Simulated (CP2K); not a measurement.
# SiH3Br (SMILES [SiH3]Br) at revPBE-D3(BJ)/TZV2P-MOLOPT-PBE-GTH (core potential)

Aim: the vertical ionisation energy of SiH3Br at revPBE-D3(BJ)/TZV2P-MOLOPT-PBE-GTH (core potential), from 2 runs. 

Program for the calculation: CP2K 2026.2.

2 further runs of the same task are left out: 1 that didn't finish, 1 set aside as unsound or not needed.

**Experimental background.**

All values here refer to gaseous SiH₃Br and are taken from reference compilations.

Microwave spectroscopy gives the Si–Br bond length. One compilation lists 2.210 Å [4]; another lists 2.209 Å [3], an old value that is labelled as an equilibrium length but is probably an effective one. An effective length includes zero-point motion and would normally exceed the minimum-energy distance by a few thousandths of an ångström, more than the difference between the two entries.

Four of the molecule's six fundamentals, all from vibrational spectroscopy, are given here. The two Si–H stretches nearly coincide, with the symmetric ν₁ (a₁) at 2200 cm⁻¹ and the degenerate ν₄ (e) at 2196 cm⁻¹ [2]. The symmetric SiH₃ deformation ν₂ (a₁) lies at 930 cm⁻¹, and the Si–Br stretch ν₃ (a₁) at 430 cm⁻¹ [2]. These are observed transitions, not harmonic frequencies. Anharmonicity matters most for the Si–H stretches, whose harmonic wavenumbers lie higher by roughly 80 cm⁻¹, far more than the separation of ν₁ and ν₄.

Gas-phase measurement of the electric dipole moment gives a total of 1.33 ± 0.03 D [1].

Photoelectron spectroscopy of the gas gives a Si 2p binding energy of 108.0 eV [5], quoted as one energy for the 2p level as a whole.

Sources

[1] a printed reference work, on gas-phase electric dipole moments of inorganic molecules
[2] a printed reference work, on vibrational frequencies of small polyatomic molecules
[3] a printed reference work, on microwave rotational spectra and molecular bond lengths
[4] a printed reference work, on gas-phase molecular structures of inorganic molecules
[5] a printed reference work, on core-level binding energies from photoelectron spectroscopy

This is context; the session makes no direct comparison.

## 1. The structure to begin with

SiH3Br has 5 atoms, charge 0, and is taken as a singlet. SMILES: `[SiH3]Br`. The coordinates come from a PBE0-D4/def2-TZVP relaxation.

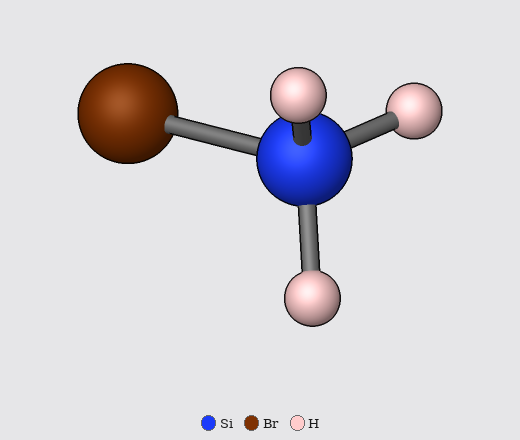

Viewed from a chosen angle; silicon blue, bromine brown, hydrogen pink.

## 2. The energy at revPBE-D3(BJ)/TZV2P-MOLOPT-PBE-GTH (core potential)

Input file molecule.xyz:

```xyz
5

Si    -0.147420     0.056100    -0.043220
Br     1.853020    -0.705130     0.543250
H     -1.064550    -0.105170     1.107850
H     -0.625550    -0.731350    -1.202270
H     -0.015510     1.485560    -0.405610
```

Input file mol.inp:

```
&GLOBAL
   PROJECT mol
   RUN_TYPE ENERGY
   PRINT_LEVEL MEDIUM
&END GLOBAL

&FORCE_EVAL
   METHOD QUICKSTEP
   &DFT
      BASIS_SET_FILE_NAME BASIS_MOLOPT_UZH
      POTENTIAL_FILE_NAME POTENTIAL_UZH
      CHARGE 0
      MULTIPLICITY 1
      &QS
         METHOD GPW
         EPS_DEFAULT 1.0E-10
      &END QS
      &MGRID
         CUTOFF 400
         REL_CUTOFF 50
         NGRIDS 4
      &END MGRID
      # no periodic images
      &POISSON
         PERIODIC NONE
         POISSON_SOLVER MULTIPOLE
      &END POISSON
      &SCF
         SCF_GUESS ATOMIC
         EPS_SCF 1.0E-06
         MAX_SCF 40
         &OT ON
            MINIMIZER DIIS
            PRECONDITIONER FULL_ALL
         &END OT
         &OUTER_SCF
            EPS_SCF 1.0E-06
            MAX_SCF 5
         &END OUTER_SCF
      &END SCF
      # exchange and correlation
      &XC
         &XC_FUNCTIONAL
            &PBE
               PARAMETRIZATION REVPBE
            &END PBE
         &END XC_FUNCTIONAL
         &VDW_POTENTIAL
            POTENTIAL_TYPE PAIR_POTENTIAL
            &PAIR_POTENTIAL
               TYPE DFTD3(BJ)
               PARAMETER_FILE_NAME dftd3.dat
               REFERENCE_FUNCTIONAL revPBE
               R_CUTOFF 15
            &END PAIR_POTENTIAL
         &END VDW_POTENTIAL
      &END XC
      &PRINT
         &MOMENTS
            PERIODIC F
            REFERENCE COM
            MAX_MOMENT 1
         &END MOMENTS
         &MO_CUBES
            NLUMO 5
            NHOMO -1
            WRITE_CUBE F
         &END MO_CUBES
         &HIRSHFELD OFF
         &END HIRSHFELD
      &END PRINT
   &END DFT
   &SUBSYS
      &CELL
         ABC [angstrom] 9.9 9.2 9.3
         PERIODIC NONE
      &END CELL
      &TOPOLOGY
         COORD_FILE_NAME molecule.xyz
         COORD_FILE_FORMAT XYZ
         &CENTER_COORDINATES
         &END CENTER_COORDINATES
      &END TOPOLOGY
      &KIND Si
         BASIS_SET TZV2P-MOLOPT-PBE-GTH-q4
         POTENTIAL GTH-PBE-q4
      &END KIND
      &KIND Br
         BASIS_SET TZV2P-MOLOPT-PBE-GTH-q7
         POTENTIAL GTH-PBE-q7
      &END KIND
      &KIND H
         BASIS_SET TZV2P-MOLOPT-PBE-GTH-q1
         POTENTIAL GTH-PBE-q1
      &END KIND
   &END SUBSYS
&END FORCE_EVAL
```

Started as:

```
$ OMP_NUM_THREADS=1 cp2k.psmp -i mol.inp > mol.out 2>&1
```

Standard output:

```text
CP2K| version string:                                       CP2K version 2026.2
[...]
 GLOBAL| Method name                                                        CP2K
[...]
 GLOBAL| Run type                                                         ENERGY
[...]
 DFT| Spin restricted Kohn-Sham (RKS) calculation                            RKS
 DFT| Multiplicity                                                             1
[...]
 DFT| Charge                                                                   0
[...]
 FUNCTIONAL| PBE:
[...]
 QS| Method:                                                                 GPW
[...]
 QS| Density cutoff [a.u.]:                                                200.0
[...]
 QS| Relative density cutoff [a.u.]:                                        25.0
[...]
                             - Atoms:                                          5
[...]
                             - Spherical basis functions:                    100
[...]
 Number of electrons:                                                         14
[...]
     1 OT DIIS     0.15E+00    0.9     0.08622340       -18.2869120787 -1.83E+01
[...]
    18 OT DIIS     0.15E+00    0.9     0.00000079       -19.1843287297 -5.30E-11
  *** SCF run converged in    18 steps ***
[...]
  Overlap energy of the core charge distribution:               0.00000003296977
  Self energy of the core charge distribution:                -42.09829544395249
  Core Hamiltonian energy:                                      9.85333536760026
  Hartree energy:                                              17.96685715093047
  Exchange-correlation energy:                                 -4.89844378193093
  Dispersion energy:                                           -0.00778205530918
  Total energy:                                               -19.18432872969210
[...]
                     Mulliken Population Analysis
 #  Atom  Element  Kind  Atomic population                           Net charge
       1     Si       1          3.510343                              0.489657
       2     Br       2          7.273519                             -0.273519
       3     H        3          1.072546                             -0.072546
       4     H        3          1.072371                             -0.072371
       5     H        3          1.071221                             -0.071221
 # Total charge                             14.000000                  0.000000
[...]
  Dipole moment [Debye]
    X= -0.1085259E+01 Y=  0.4255294E+00 Z= -0.3231200E+00  Total=      1.2096565
[...]
 WARNING : did not converge in ot_eigensolver
 number of iterations          299  exceeded maximum
 current gradient / target gradient   1.7867982820544295E-004  /    1.0000000000000001E-005
[...]
 HOMO - LUMO gap [eV] :    5.961424
 ENERGY| Total FORCE_EVAL ( QS ) energy [hartree]            -19.184328729692101
[...]
```

Wall time 18 s (1 thread of Arm Neoverse V2, shared host); peak memory 0.74 GiB.

## 3. The doublet cation, same level

Input file molecule.inp:

```
&GLOBAL
  PROJECT_NAME molecule
  RUN_TYPE ENERGY
  PRINT_LEVEL MEDIUM
&END

&FORCE_EVAL
  METHOD QS
  &DFT
    BASIS_SET_FILE_NAME BASIS_MOLOPT_UZH
    POTENTIAL_FILE_NAME POTENTIAL_UZH
    CHARGE 1
    MULTIPLICITY 2
    UKS T
    &QS
      METHOD GPW
      EPS_DEFAULT 1.0E-10
    &END
    &MGRID
      CUTOFF 400
      REL_CUTOFF 50
      NGRIDS 4
    &END
    &POISSON
      PERIODIC NONE
      POISSON_SOLVER MULTIPOLE
    &END
    &SCF
      SCF_GUESS ATOMIC
      EPS_SCF 1.0E-06
      MAX_SCF 40
      &OT ON
        MINIMIZER CG
        PRECONDITIONER FULL_SINGLE_INVERSE
        LINESEARCH 3PNT
      &END
      &OUTER_SCF
        EPS_SCF 1.0E-06
        MAX_SCF 10
      &END
    &END
    &XC
      &XC_FUNCTIONAL
        &PBE
          PARAMETRIZATION REVPBE
        &END
      &END
      &VDW_POTENTIAL
        POTENTIAL_TYPE PAIR_POTENTIAL
        &PAIR_POTENTIAL
          TYPE DFTD3(BJ)
          PARAMETER_FILE_NAME dftd3.dat
          REFERENCE_FUNCTIONAL revPBE
          R_CUTOFF 15
        &END
      &END
    &END
    &PRINT
      &MOMENTS
        PERIODIC F
        REFERENCE COM
        MAX_MOMENT 1
      &END
      &MO_CUBES
        NLUMO 5
        NHOMO -1
        WRITE_CUBE F
      &END
      &HIRSHFELD OFF
      &END
    &END
  &END
  &SUBSYS
    &CELL
      ABC [angstrom] 9.9 9.2 9.3
      PERIODIC NONE
    &END
    &COORD
      Si    -0.147420     0.056100    -0.043220
      Br     1.853020    -0.705130     0.543250
      H     -1.064550    -0.105170     1.107850
      H     -0.625550    -0.731350    -1.202270
      H     -0.015510     1.485560    -0.405610
    &END
    &TOPOLOGY
      &CENTER_COORDINATES
      &END
    &END
    &KIND Si
      BASIS_SET TZV2P-MOLOPT-PBE-GTH-q4
      POTENTIAL GTH-PBE-q4
    &END
    &KIND Br
      BASIS_SET TZV2P-MOLOPT-PBE-GTH-q7
      POTENTIAL GTH-PBE-q7
    &END
    &KIND H
      BASIS_SET TZV2P-MOLOPT-PBE-GTH-q1
      POTENTIAL GTH-PBE-q1
    &END
  &END
&END
```

Started as:

```
$ OMP_NUM_THREADS=1 cp2k.psmp molecule.inp > molecule.out
```

Standard output:

```text
CP2K| version string:                                       CP2K version 2026.2
[...]
 GLOBAL| Method name                                                        CP2K
[...]
 GLOBAL| Run type                                                         ENERGY
[...]
 DFT| Spin unrestricted (spin-polarized) Kohn-Sham calculation               UKS
 DFT| Multiplicity                                                             2
[...]
 DFT| Charge                                                                   1
[...]
 FUNCTIONAL| PBE:
[...]
 QS| Method:                                                                 GPW
[...]
 QS| Density cutoff [a.u.]:                                                200.0
[...]
 QS| Relative density cutoff [a.u.]:                                        25.0
[...]
                             - Atoms:                                          5
[...]
                             - Spherical basis functions:                    100
[...]
 Number of electrons:                                                          7
[...]
     1 OT CG       0.64E-01    1.4     0.04946861       -17.9162156551 -1.79E+01
[...]
    18 OT CG       0.21E+00    1.5     0.00000063       -18.7968244486 -1.86E-10
  *** SCF run converged in    18 steps ***
[...]
  Overlap energy of the core charge distribution:               0.00000003296977
  Self energy of the core charge distribution:                -42.09829544395249
  Core Hamiltonian energy:                                      9.61042368164626
  Hartree energy:                                              18.29002037761239
  Exchange-correlation energy:                                 -4.59119104155652
  Dispersion energy:                                           -0.00778205530918
  Total energy:                                               -18.79682444858977
[...]
                     Mulliken Population Analysis
 #  Atom  Element  Kind  Atomic population (alpha,beta) Net charge  Spin moment
       1     Si       1         1.717801     1.666391     0.615809     0.051410
       2     Br       2         3.701247     2.990701     0.308051     0.710546
       3     H        3         0.514076     0.474757     0.011167     0.039319
       4     H        3         0.551637     0.396760     0.051603     0.154877
       5     H        3         0.515238     0.471391     0.013371     0.043848
 # Total charge and spin        7.000000     6.000000     1.000000     1.000000
[...]
  Dipole moment [Debye]
    X= -0.3047179E+01 Y=  0.9376556E+00 Z= -0.1158244E+01  Total=      3.3920531
[...]
 HOMO - LUMO gap [eV] :    0.051074
 ENERGY| Total FORCE_EVAL ( QS ) energy [hartree]            -18.796824448589771
[...]
```

Run time: 3.1 min. Hardware: 1 thread of Arm Neoverse V2, shared host; peak memory 0.93 GiB.

## 4. Summary of results

At revPBE-D3(BJ)/TZV2P-MOLOPT-PBE-GTH (core potential):

| quantity | value |
| --- | --- |
| singlet SiH3Br: total energy | -19.18433 Eh |
| singlet SiH3Br: dipole moment | 1.21 D |
| singlet SiH3Br: HOMO energy | -7.14 eV |
| singlet SiH3Br: LUMO energy | -1.18 eV |
| singlet SiH3Br: HOMO–LUMO gap | 5.96 eV |
| singlet SiH3Br: dispersion energy | -20.43 kJ/mol |
| doublet cation: total energy | -18.79682 Eh |
| doublet cation: HOMO energy (highest over α and β) | -13.90 eV |
| doublet cation: LUMO energy (lowest over α and β) | -13.85 eV |
| doublet cation: dispersion energy | -20.43 kJ/mol |
| doublet cation: ⟨S²⟩ | 0.754 |
| vertical ionisation energy (to the doublet cation) | 10.545 eV |

In words: Removing an electron at fixed nuclei costs 10.54 eV (1017 kJ/mol). −ε(HOMO) before ionisation, 7.14 eV, is 3.40 eV below this ionisation energy.
